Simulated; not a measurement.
**B3LYP/def2-TZVP run of SiF2 (SMILES F[Si]F)**

Aim: the vertical ionisation energy of SiF2 at B3LYP/def2-TZVP, from 2 runs. 

The calculation is run with an electronic-structure code.

32 further runs of the same task are left out: 32 set aside as unsound or not needed.

**Experimental background.**

The species is the free difluorosilylene molecule, with a singlet ground state, X ¹A₁. All values are taken from reference works.

Geometry offers the most direct comparison. Microwave spectroscopy gives an equilibrium Si–F distance of 1.590 Å and an equilibrium F–Si–F angle of 100.8° [5], which correspond to the minimum of a calculated potential surface. The effective r₀ angle is 101.0° [4]. The rotational constants A₀ = 1.021, B₀ = 0.294 and C₀ = 0.228 cm⁻¹ [4] belong to the ground vibrational level, so constants computed from a static geometry differ from them by vibrational averaging.

For the gas, the symmetric stretch is given as 853 cm⁻¹ and the bend as 344 cm⁻¹ [3]. A second compilation puts the bend at 345 cm⁻¹, listed with matrix data but possibly from gas-phase work, and the symmetric and antisymmetric stretches of the matrix-isolated molecule at 851.5 and 864.6 cm⁻¹ [2]. These are observed fundamentals. Harmonic frequencies should lie above them, by roughly 10 cm⁻¹ for the stretches and less for the bend. The matrix values also contain a shift due to the host, which a calculation on the free molecule leaves out.

The electric dipole moment of the singlet is 1.23 ± 0.02 D [1].

Two excited states have r₀ structures from electronic spectroscopy. The triplet ³B₁ has a bond length of 1.586 Å and an angle of 113.1°, and the singlet ¹B₁ has 1.601 Å and 115.9° [3]. The origin T₀₀ of the triplet lies 26319.478 cm⁻¹ above the ground state [3]. It connects the lowest vibrational levels of the two states, so its counterpart is the adiabatic energy difference corrected for the change in zero-point energy, not the vertical excitation energy. The singlet A ¹B₁ is excited from the ground state at 225 nm in laser-induced fluorescence on fluorine-containing plasmas [6]. That wavelength marks a vibronic transition and is likewise no measure of the vertical energy.

The enthalpy of formation is much less settled. The values for the gas are −638 ± 6 kJ/mol at 298 K [9], −619 ± 17 kJ/mol from tensimetric work [7], −587.85 kJ/mol [8] and −582 kJ/mol from transpiration measurements [7]. The first two agree within their uncertainties. The last two are older values and carry less weight. With 56 kJ/mol between the extremes, the set can expose a gross error in a computed enthalpy but cannot rank good methods.

The first ionisation energy of 11.29 ± 0.1 eV, from retarding-potential-difference electron impact [10], is an old threshold. Later values are lower, near 10.8 eV, and it is a poor target for calculation.

Sources

[1] a printed reference work, on gas-phase electric dipole moments of inorganic molecules
[2] a printed reference work, on vibrational frequencies of triatomic metal halides
[3] a printed reference work, on spectroscopy of triatomic heavy carbene analogs
[4] a printed reference work, on rotational constants and geometry of small molecules
[5] a printed reference work, on gas-phase molecular structures of inorganic molecules
[6] a printed reference work, on laser-induced fluorescence detection of plasma species
[7] a printed reference work, on structures and heats of formation of silylenes
[8] a printed reference work, on thermochemical and exergy tables of inorganic chemicals
[9] a printed reference work, on enthalpies of formation of free radicals
[10] a printed reference work, on ionization and appearance potentials of silicon compounds

This is context; the session makes no direct comparison.

### Step 1. The molecule

SiF2: 3 atoms, total charge 0, spin state singlet. As SMILES, `F[Si]F`. The shape is that of a PBE0-D4/def2-TZVP optimisation.

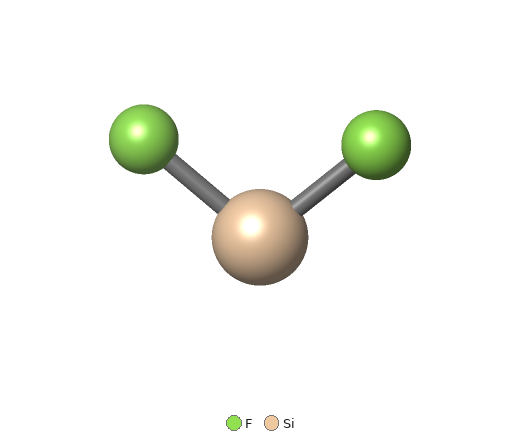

The structure, seen from a chosen angle (fluorine green, silicon light orange).

### Step 2. A single-point energy at B3LYP/def2-TZVP

Contents of input.yaml:

```yaml
crystal:
  periodic: [false, false, false]
  atoms:
    - {symbol: F, position_ang: [0.166300, 1.246800, 0.229400]}
    - {symbol: Si, position_ang: [-0.594900, -0.046400, -0.330100]}
    - {symbol: F, position_ang: [0.428600, -1.200400, 0.100700]}
basis:
  gaussian:
    orbitals: def2-TZVP
hamiltonian:
  xc: {name: B3LYP}
accuracy: high
output: {orbitals: {seedname: orbitals}}
```

The run is started by

```bash
dft run input.yaml --threads 1 --pin off --max-ram 3480MiB --events-out events.jsonl --progress --plain --runs-dir runs
```

The program printed:

```text
Warning: RAYON_NUM_THREADS=1 ignored (pool sized by the plan → 1); use --threads N
Functional definition: B3LYP
  name "B3LYP"
  parameter a0 = 0.2
  parameter ax = 0.72
  parameter ac = 0.81
  exchange = (1 - a0 - ax)*slater_x + ax*b88_x + a0*exact_x
  correlation = (1 - ac)*vwn_rpa_c + ac*lyp_c
1509 factors; integrals over basis functions are off by at most 3.8e-9 eV
mean field evaluation 1: about -13313.7985 eV, gradient 5.0e1 eV
mean field evaluation 2: about -13304.7650 eV, gradient 9.4e1 eV
mean field evaluation 4: about -13317.1675 eV, gradient 8.7e-1 eV
mean field evaluation 8: about -13317.1721 eV, gradient 7.9e-3 eV
mean field evaluation 16: about -13317.1721 eV, gradient 5.2e-6 eV
mean field -13317.17209037 eV, -489.3970476176 hartree, gradient 1.3e-8 eV, S^2 0.000000; 0 other end points of the search recorded, 0 dependent functions left out
reference -13317.17211851 eV, -489.3970486519 hartree; 16, 16 occupied and 83, 83 virtual orbitals, 1509 factors
Total energy: -13317.17211851 eV, -489.3970486519 hartree
```

Run time: 4.8 s. Hardware: 1 thread of Arm Neoverse V1, shared host; peak memory 0.22 GiB.

### Step 3. The doublet cation

Contents of molecule.yaml:

```yaml
crystal:
  periodic: [false, false, false]
  atoms:
    - {symbol: F, position_ang: [0.166300, 1.246800, 0.229400]}
    - {symbol: Si, position_ang: [-0.594900, -0.046400, -0.330100]}
    - {symbol: F, position_ang: [0.428600, -1.200400, 0.100700]}
basis:
  gaussian: {orbitals: def2-TZVP}
total_charge: 1
magnetization: {spin_polarized: true, initial_magnetization: 1}
hamiltonian: {xc: {name: B3LYP}}
accuracy: high
output: {orbitals: {seedname: orbitals}}
```

The run is started by

```bash
dft run molecule.yaml --threads 1 --pin off --max-ram 3480MiB --events-out events.jsonl --progress --plain --runs-dir runs
```

The program printed:

```text
Warning: RAYON_NUM_THREADS=1 ignored (pool sized by the plan → 1); use --threads N
Functional definition: B3LYP
  name "B3LYP"
  parameter a0 = 0.2
  parameter ax = 0.72
  parameter ac = 0.81
  exchange = (1 - a0 - ax)*slater_x + ax*b88_x + a0*exact_x
  correlation = (1 - ac)*vwn_rpa_c + ac*lyp_c
1509 factors; integrals over basis functions are off by at most 3.8e-9 eV
mean field evaluation 1: about -13289.1040 eV, gradient 7.7e1 eV
mean field evaluation 2: about -13168.2397 eV, gradient 1.9e2 eV
mean field evaluation 4: about -13305.9114 eV, gradient 4.9e0 eV
mean field evaluation 8: about -13306.0742 eV, gradient 1.3e-1 eV
mean field evaluation 16: about -13306.0742 eV, gradient 4.7e-5 eV
mean field -13306.07423210 eV, -488.9892088485 hartree, gradient 4.0e-8 eV, S^2 0.752332; 0 other end points of the search recorded, 0 dependent functions left out
reference -13306.07425948 eV, -488.9892098548 hartree; 16, 15 occupied and 83, 84 virtual orbitals, 1509 factors
Total energy: -13306.07425948 eV, -488.9892098548 hartree
```

Wall time 8.4 s (1 thread of Arm Neoverse V1, shared host); peak memory 0.3 GiB.

### Step 4. Results

At B3LYP/def2-TZVP:

```
                                          quantity          value
                        singlet SiF2: total energy  -489.39705 Eh
                         singlet SiF2: HOMO energy       -8.12 eV
                         singlet SiF2: LUMO energy       -2.34 eV
                       singlet SiF2: HOMO–LUMO gap        5.78 eV
                      doublet cation: total energy  -488.98921 Eh
doublet cation: HOMO energy (highest over α and β)      -17.57 eV
 doublet cation: LUMO energy (lowest over α and β)      -14.03 eV
                              doublet cation: ⟨S²⟩          0.752
vertical ionisation energy (to the doublet cation)      11.098 eV
```

The vertical ionisation energy comes to 11.10 eV (256 kcal/mol). The negative HOMO energy of the first species, 8.12 eV, lies 2.98 eV below that difference.
